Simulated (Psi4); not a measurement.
# B3LYP/def2-TZVPP (core potential) run of TlCl (SMILES [Cl][Tl])

What is the vertical singlet–triplet gap of TlCl at B3LYP/def2-TZVPP (core potential)? 

The calculation is run with Psi4 1.11.

1 further run of the same task is left out (it didn't finish).

**What is known from experiment.**

Thallium monochloride, TlCl, as a free molecule

Gaseous TlCl is a closed-shell diatomic in which thallium(I) keeps its 6s pair and is bound to chlorine by a largely ionic bond. In the $X\,^1\Sigma^+$ ground state, compiled spectroscopic constants give an equilibrium bond length $r_e = 2.485$ Å, a rotational constant $B_e = 0.0914\ \mathrm{cm^{-1}}$ and a harmonic frequency $\omega_e = 283.7\ \mathrm{cm^{-1}}$ [1]. The length and the rotational constant are consistent with each other for $^{205}\mathrm{Tl}^{35}\mathrm{Cl}$.

The polarity of the bond shows in the dipole moment, compiled as $4.44 \pm 0.09$ D [7]; this is an older value, and later measurements give about 4.54 D. It shows also in the $^{35}\mathrm{Cl}$ quadrupole coupling, $eQq/h = -15.8$ MHz from microwave hyperfine structure [6], far smaller in magnitude than in covalent $\mathrm{Cl_2}$. Another compilation gives the same magnitude without regard to sign [5].

For the strength of the bond, reference works give $D_0 = 369\ \mathrm{kJ\,mol^{-1}}$ for $^{205}\mathrm{Tl}^{35}\mathrm{Cl}$ [2], a dissociation energy of $364\ \mathrm{kJ\,mol^{-1}}$ [4], and a rounded 3.8 eV [3], which is compatible with both. Spin-orbit coupling is decisive here: it lowers the free thallium atom by roughly 0.6 eV relative to its multiplet average, so a calculation without it overestimates the dissociation energy by an amount of that order.

In the ultraviolet, the molecule has an absorption maximum at 251.9 nm [3], which is a band position and not an adiabatic excitation energy.

Sources

[1] a printed reference work, on spectroscopic constants of diatomic molecules
[2] a printed reference work, on Group 13 diatomic hydrides and halides
[3] a printed reference work, on molecular absorption spectrometry of diatomic metal halides
[4] a printed reference work, on melting points, boiling points and bond dissociation energies
[5] a printed reference work, on nuclear quadrupole coupling in diatomic halides
[6] a printed reference work, on nuclear quadrupole coupling constants and chemical bonding
[7] a printed reference work, on gas-phase electric dipole moments of inorganic molecules

The runs below aren't set against these values.

### Step 1. The structure to begin with

TlCl has 2 atoms, charge 0, and is taken as a singlet. SMILES: `[Cl][Tl]`. The bond length is the measured one.

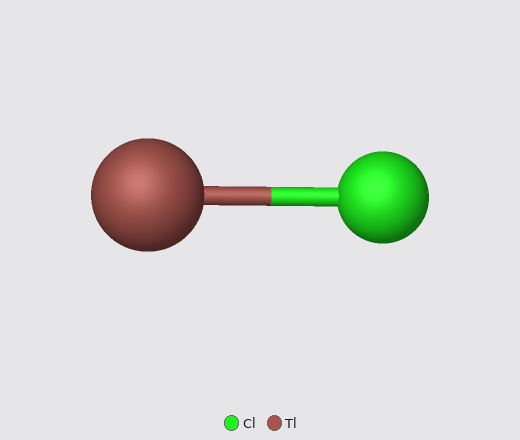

Viewed from a chosen angle; chlorine green, thallium brown.

### Step 2. Energy and gradient at B3LYP/def2-TZVPP (core potential)

File input.in:

```
memory 1600 mb

molecule {
  0 1
  Cl     0.000000     0.000000     0.000000
  Tl     0.000000     0.000000     2.484826
  units angstrom
  symmetry c1
}

set puream true
set e_convergence 1e-09
set d_convergence 1e-08
set scf_type pk
set dft_radial_points 99
set dft_spherical_points 590

e_tot = gradient('b3lyp/def2-TZVPP')
print_variables()
```

Started as:

```sh
$ psi4 -n 1 input.in input.out
```

input.out:

```text
[...]
    !!!  WARNING: ECP capability is in beta. Please check occupations closely.  !!!
[...]
  Running in c1 symmetry.
[...]
  Nuclear repulsion =   76.027965020162384
[...]
  Multiplicity = 1
[...]
  Nalpha       = 19
  Nbeta        = 19
[...]
    Number of basis functions: 92
[...]
   @RKS iter   1:  -632.75460289011892   -9.16747e-01   6.13881e-03 DIIS/ADIIS
[...]
   @RKS iter  11:  -632.89188890858986   -8.41283e-12   6.17694e-09 DIIS
[...]
    Orbital Energies [Eh]
    ---------------------
    Doubly Occupied:
       1A   -101.459198     2A     -9.391819     3A     -7.148871
       4A     -7.146921     5A     -7.146921     6A     -5.026654
       7A     -3.000451     8A     -3.000451     9A     -2.993423
      10A     -0.757961    11A     -0.655678    12A     -0.655678
      13A     -0.649631    14A     -0.649631    15A     -0.642864
      16A     -0.412488    17A     -0.281027    18A     -0.281027
      19A     -0.267889
[...]
  @RKS Final Energy:  -632.89188890858986
   => Energetics <=
    Nuclear Repulsion Energy =             76.0279650201623838
    One-Electron Energy =               -1089.8849285720648368
    Two-Electron Energy =                 415.9860078534147760
    DFT Exchange-Correlation Energy =     -35.0209332101021786
    Empirical Dispersion Energy =           0.0000000000000000
    VV10 Nonlocal Energy =                  0.0000000000000000
    Total Energy =                       -632.8918889085898627
[...]
 Multipole Moments:
 ------------------------------------------------------------------------------------
     Multipole            Electronic (a.u.)      Nuclear  (a.u.)        Total (a.u.)
 ------------------------------------------------------------------------------------
 L = 1.  Multiply by 2.5417464519 to convert [e a0] to [Debye]
 Dipole X            :          0.0000000            0.0000000            0.0000000
 Dipole Y            :         -0.0000000            0.0000000           -0.0000000
 Dipole Z            :         55.5110999          -53.8212269            1.6898730
 Magnitude           :                                                    1.6898730
[...]
  -Total Gradient:
     Atom            X                  Y                   Z
    ------   -----------------  -----------------  -----------------
       1       -0.000000000204     0.000000000512     0.008284538763
       2        0.000000000204    -0.000000000511    -0.008287312431
[...]
```

Run time: 25 s. Hardware: 1 thread of Intel Xeon Platinum 8259CL at 2.50GHz (Skylake/Cascade Lake), shared host; peak memory 0.58 GiB.

### Step 3. The triplet at the same level

File input.dat:

```
memory 1.6 GB

molecule molecule1 {
  0 3
  Cl
  Tl 1 2.484826
  symmetry c1
}

set {
  basis                def2-TZVPP
  reference            uks
  puream               true
  e_convergence        1e-09
  d_convergence        1e-08
  scf_type             pk
  dft_radial_points    99
  dft_spherical_points 590
  maxiter              100
}

energy_value, wavefunction = gradient('b3lyp', return_wfn=True)
oeprop(wavefunction, 'MULLIKEN_CHARGES', 'LOWDIN_CHARGES', 'WIBERG_LOWDIN_INDICES')
print_variables()
```

Started as:

```sh
$ psi4 -i input.dat -o output.dat -n 1
```

output.dat, shortened:

```text
[...]
  Running in c1 symmetry.
[...]
  Nuclear repulsion =   76.027965020162355
[...]
  Multiplicity = 3
[...]
  Nalpha       = 20
  Nbeta        = 18
[...]
    Number of basis functions: 92
[...]
   @UKS iter   1:  -632.61188325624630   -7.79231e-01   5.66864e-03 ADIIS/DIIS
[...]
   @UKS iter  14:  -632.73975476301791   -2.98996e-11   8.81056e-09 DIIS
[...]
   @S^2 Observed:                2.005885721E+00
[...]
  @UKS Final Energy:  -632.73975476301791
   => Energetics <=
    Nuclear Repulsion Energy =             76.0279650201623554
    One-Electron Energy =               -1088.1913449395397038
    Two-Electron Energy =                 414.3860952118150180
    DFT Exchange-Correlation Energy =     -34.9624700554555332
    Empirical Dispersion Energy =           0.0000000000000000
    VV10 Nonlocal Energy =                  0.0000000000000000
    Total Energy =                       -632.7397547630179133
[...]
 Multipole Moments:
 ------------------------------------------------------------------------------------
     Multipole            Electronic (a.u.)      Nuclear  (a.u.)        Total (a.u.)
 ------------------------------------------------------------------------------------
 L = 1.  Multiply by 2.5417464519 to convert [e a0] to [Debye]
 Dipole X            :         -0.0000004            0.0000000           -0.0000004
 Dipole Y            :          0.0000004            0.0000000            0.0000004
 Dipole Z            :         54.3336829          -53.8212269            0.5124560
 Magnitude           :                                                    0.5124560
[...]
  -Total Gradient:
     Atom            X                  Y                   Z
    ------   -----------------  -----------------  -----------------
       1        0.000000009316     0.000000038661     0.009202211885
       2       -0.000000009315    -0.000000038660    -0.009206374196
[...]
  Mulliken Charges: (a.u.)
   Center  Symbol    Alpha    Beta     Spin     Total
       1    CL     8.87125  8.29624  0.57501 -0.16749
       2    TL    11.12875  9.70376  1.42499  0.16749
   Total alpha = 20.00000, Total beta = 18.00000, Total charge = -0.00000
  Lowdin Charges: (a.u.)
   Center  Symbol    Alpha    Beta     Spin     Total
       1    CL     8.70701  8.16640  0.54061  0.12659
       2    TL    11.29299  9.83360  1.45939 -0.12659
  Total alpha = 20.00000, Total beta = 18.00000, Total charge = -0.00000
[...]
```

Run time: 22 s. Hardware: 1 thread of Intel Xeon Platinum 8259CL at 2.50GHz (Skylake/Cascade Lake), shared host; peak memory 0.58 GiB.

### Step 4. Summary of results

At B3LYP/def2-TZVPP (core potential):

```
                                        quantity          value
                           singlet: total energy  -632.89189 Eh
                          singlet: dipole moment         4.30 D
                            singlet: HOMO energy       -7.29 eV
                            singlet: LUMO energy       -2.03 eV
                          singlet: HOMO–LUMO gap        5.26 eV
               singlet: largest force on an atom     0.426 eV/Å
                           triplet: total energy  -632.73975 Eh
                          triplet: dipole moment         1.30 D
     triplet: HOMO energy (highest over α and β)       -3.51 eV
                                   triplet: ⟨S²⟩          2.006
               triplet: largest force on an atom     0.473 eV/Å
vertical energy of the triplet above the singlet       4.140 eV
```

In words: At this shape the triplet lies 4.14 eV (399 kJ/mol) above the singlet. The largest force (singlet) is 0.43 eV/Å: the shape isn't a stationary point for this species at this level.
